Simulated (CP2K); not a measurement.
# GFN1-xTB run of SiHCl3 (trichlorosilane)

What is the energy change on altering one bond length of SiHCl3 (trichlorosilane) at GFN1-xTB? 

The results are computed with CP2K 2026.2.

7 further runs of the same task are left out: 5 that didn't finish, 2 set aside as unsound or not needed.

**What is known from experiment.**

Q: What are the ionisation energies?
A: Photoelectron spectroscopy gives compiled vertical values of 11.94 eV for the a₂ chlorine lone pair and 14.75 eV for the e Si–Cl σ orbital [1].

Q: What is known of the structure and charge distribution?
A: Reference works give an Si–Cl bond length of 2.02 Å, an old value [5], and a total dipole moment of 0.86 D [2].

Q: Where do the Si–H vibrations lie?
A: Older compiled values put the stretch at 2256 cm⁻¹ and the doubly degenerate bend at 802 cm⁻¹ [6]. Later gas-phase values for the bend are about 10 cm⁻¹ higher. The stretch is tabulated as ω_e but is an observed fundamental; anharmonicity places the harmonic wavenumber roughly 70–80 cm⁻¹ above it.

Q: How strong is the Si–H bond?
A: An older compiled dissociation energy is 91.3 kcal/mol at 298 K [4]; later determinations are higher. Zero-point energy, partly offset by the thermal terms, makes the purely electronic dissociation energy larger than the 298 K value by roughly 4 kcal/mol.

Q: How readily do radicals abstract the hydrogen?
A: Arrhenius fits to gas kinetics give compiled activation energies of 4.3 kcal/mol for CH₃, forming CH₄ and SiCl₃, and 6.0 kcal/mol for CF₃, forming CHF₃ and SiCl₃ [3]. These are temperature coefficients of the rate, not classical barrier heights.

Sources

[1] a printed reference work, on photoelectron ionization energies of small inorganic molecules
[2] a printed reference work, on dielectric and dipole properties of inorganic substances
[3] a printed reference work, on gas-phase hydrogen abstraction by radicals from silanes
[4] a printed reference work, on bond dissociation energies of polyatomic molecules
[5] a printed reference work, on covalent bond distances in inorganic molecules
[6] a printed reference work, on molecular constants of gaseous chlorine compounds

The runs below aren't set against these values.

### 1 Starting point

SiHCl3 has 5 atoms, charge 0, and is taken as a singlet. SMILES: `Cl[SiH](Cl)Cl`. Geometry: relaxed at PBE0-D4/def2-TZVP.

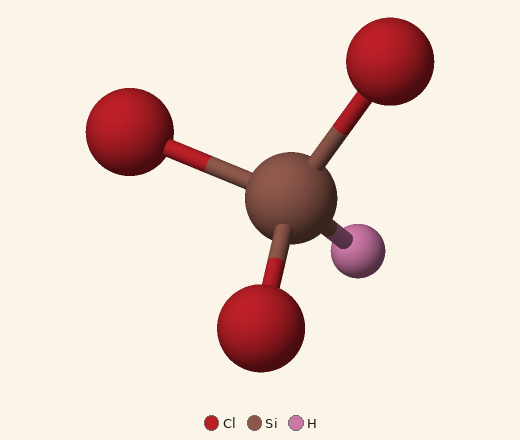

The structure, seen from a chosen angle (chlorine red, silicon brown, hydrogen pink).

### 2 The energy at GFN1-xTB

Contents of qs.inp:

```
&FORCE_EVAL
    METHOD Quickstep
    &DFT
        CHARGE 0
        MULTIPLICITY 1
        &QS
            METHOD XTB
            EPS_DEFAULT 1.0E-10
            &XTB
                GFN_TYPE 1
                CHECK_ATOMIC_CHARGES F
            &END XTB
        &END QS
        &POISSON
            PERIODIC NONE
            POISSON_SOLVER ANALYTIC
        &END POISSON
        ! SCF settings
        &SCF
            SCF_GUESS ATOMIC
            EPS_SCF 1.0E-07
            MAX_SCF 150
            ADDED_MOS 2
            &DIAGONALIZATION
                ALGORITHM STANDARD
            &END DIAGONALIZATION
            &MIXING
                METHOD DIRECT_P_MIXING
                ALPHA 0.4
            &END MIXING
            &SMEAR ON
                METHOD FERMI_DIRAC
                ELECTRONIC_TEMPERATURE [K] 300
            &END SMEAR
        &END SCF
        &PRINT
            &MOMENTS
                PERIODIC F
                REFERENCE COM
                MAX_MOMENT 1
            &END MOMENTS
            &MO ON
                ENERGIES T
                OCCUPATION_NUMBERS T
                NDIGITS 6
                &EACH
                    QS_SCF 0
                &END EACH
                ADD_LAST NUMERIC
            &END MO
            &HIRSHFELD OFF
            &END HIRSHFELD
        &END PRINT
    &END DFT
    &SUBSYS
        &CELL
            ABC [angstrom] 10.8 11.1 10.6
            PERIODIC NONE
        &END CELL
        &COORD
            UNIT bohr
            Cl     3.1953946    -1.0798462     1.6854089
            Si    -0.1536347    -0.0239806     0.1425609
            Cl     0.0334482     3.6541634    -0.9284035
            Cl    -0.8995474    -2.2119622    -2.9180962
            H     -2.1756606    -0.3383744     2.0185110
        &END COORD
        &TOPOLOGY
            &CENTER_COORDINATES
            &END CENTER_COORDINATES
        &END TOPOLOGY
    &END SUBSYS
&END FORCE_EVAL

&GLOBAL
    PROJECT qs
    RUN_TYPE ENERGY
    PRINT_LEVEL MEDIUM
&END GLOBAL
```

On the command line:

```
$ OMP_NUM_THREADS=1 cp2k.psmp qs.inp > qs.out
```

Standard output:

```text
CP2K| version string:                                       CP2K version 2026.2
[...]
 GLOBAL| Method name                                                        CP2K
[...]
 GLOBAL| Run type                                                         ENERGY
[...]
                             - Atoms:                                          5
[...]
                             - Spherical basis functions:                     38
[...]
 Number of electrons:                                                         26
[...]
     1 P_Mix/Diag. 0.40E+00    0.0     0.13423006       -15.3660699754 -1.54E+01
[...]
    10 DIIS/Diag.  0.33E-08    0.0     5.0443E-09       -15.3693218751 -2.13E-14
  *** SCF run converged in    10 steps ***
[...]
  Fermi energy:                                                -0.19185403851968
[...]
 TB_DIPOLE| Moment [Debye]         -0.49659946      -0.07729134       0.46077766
 TB_DIPOLE| Derivative [a.u.]       0.00000000       0.00000000       0.00000000
[...]
 ENERGY| Total FORCE_EVAL ( QS ) energy [hartree]            -15.369321875149652
[...]
```

Wall time 0.26 s (1 thread of Arm Neoverse V2, shared host).

### 3 The distorted shape

qs.inp, as its differences from that of step 2:

```diff
@@ -1,3 +1,3 @@
 &FORCE_EVAL
-    METHOD Quickstep
+    METHOD QS
     &DFT
@@ -13,2 +13,3 @@
         &END QS
+        # cluster boundary conditions
         &POISSON
@@ -17,3 +18,3 @@
         &END POISSON
-        ! SCF settings
+        # SCF settings
         &SCF
@@ -56,3 +57,3 @@
         &CELL
-            ABC [angstrom] 10.8 11.1 10.6
+            ABC [angstrom] 10.8 12.7 10.6
             PERIODIC NONE
@@ -61,7 +62,7 @@
             UNIT bohr
-            Cl     3.1953946    -1.0798462     1.6854089
-            Si    -0.1536347    -0.0239806     0.1425609
+            Cl     3.0457321    -4.0222839     2.5421578
+            Si    -0.3032973    -2.9664184     0.9993099
             Cl     0.0334482     3.6541634    -0.9284035
-            Cl    -0.8995474    -2.2119622    -2.9180962
-            H     -2.1756606    -0.3383744     2.0185110
+            Cl    -1.0492100    -5.1544000    -2.0613473
+            H     -2.3253231    -3.2808121     2.8752599
         &END COORD
@@ -75,3 +76,3 @@
 &GLOBAL
-    PROJECT qs
+    PROJECT_NAME qs
     RUN_TYPE ENERGY
```

On the command line:

```
$ OMP_NUM_THREADS=1 cp2k.psmp qs.inp > qs.out
```

Standard output:

```text
CP2K| version string:                                       CP2K version 2026.2
[...]
 GLOBAL| Method name                                                        CP2K
[...]
 GLOBAL| Run type                                                         ENERGY
[...]
                             - Atoms:                                          5
[...]
                             - Spherical basis functions:                     38
[...]
 Number of electrons:                                                         26
[...]
 *** WARNING in qs_mo_occupation.F:754 :: Fermi-Dirac smearing includes ***
 *** the last MO => Add more MOs for proper smearing.                   ***
     1 P_Mix/Diag. 0.40E+00    0.0     1.21024748       -15.1439992671 -1.51E+01
[...]
    19 DIIS/Diag.  0.40E-07    0.0     0.00000006       -15.2092957935 -1.78E-15
  *** SCF run converged in    19 steps ***
[...]
  Fermi energy:                                                -0.38849397081185
[...]
 TB_DIPOLE| Moment [Debye]         -0.40458572     -10.11667469       2.84786014
 TB_DIPOLE| Derivative [a.u.]       0.00000000       0.00000000       0.00000000
[...]
 ENERGY| Total FORCE_EVAL ( QS ) energy [hartree]            -15.209295793542697
[...]
```

Run time: 0.28 s. Hardware: 1 thread of Arm Neoverse V2, shared host.

### 4 Outcome

Level: GFN1-xTB.

| quantity | value |
| --- | --- |
| first shape: total energy | -15.36932 Eh |
| first shape: dipole moment (from atomic charges alone) | 0.68 D |
| first shape: HOMO energy | -12.55 eV |
| first shape: LUMO energy | -4.31 eV |
| first shape: HOMO–LUMO gap | 8.25 eV |
| first shape: dispersion energy | -6.49 kJ/mol |
| distorted shape: total energy | -15.20930 Eh |
| distorted shape: dipole moment (from atomic charges alone) | 10.52 D |
| distorted shape: HOMO energy | -11.11 eV |
| distorted shape: LUMO energy | -10.05 eV |
| distorted shape: HOMO–LUMO gap | 1.07 eV |
| distorted shape: dispersion energy | -6.03 kJ/mol |
| energy change with the Si2–Cl3 bond stretched from 2.030 to 3.653 Å | 4.355 eV |

**Reading.** One bond (distorted shape) is far stretched, which a spin-restricted single reference describes badly. With the Si2–Cl3 bond stretched from 2.030 to 3.653 Å the energy rises by 4.35 eV (100 kcal/mol). The first shape isn't relaxed at this level, so the change isn't measured from a minimum. A restricted reference can't describe the breaking bond well at this length. The dipole (first shape) comes from point charges on the atoms alone, without atomic dipoles, so it is partial. The dipole (distorted shape) comes from point charges on the atoms alone, without atomic dipoles, so it is partial.
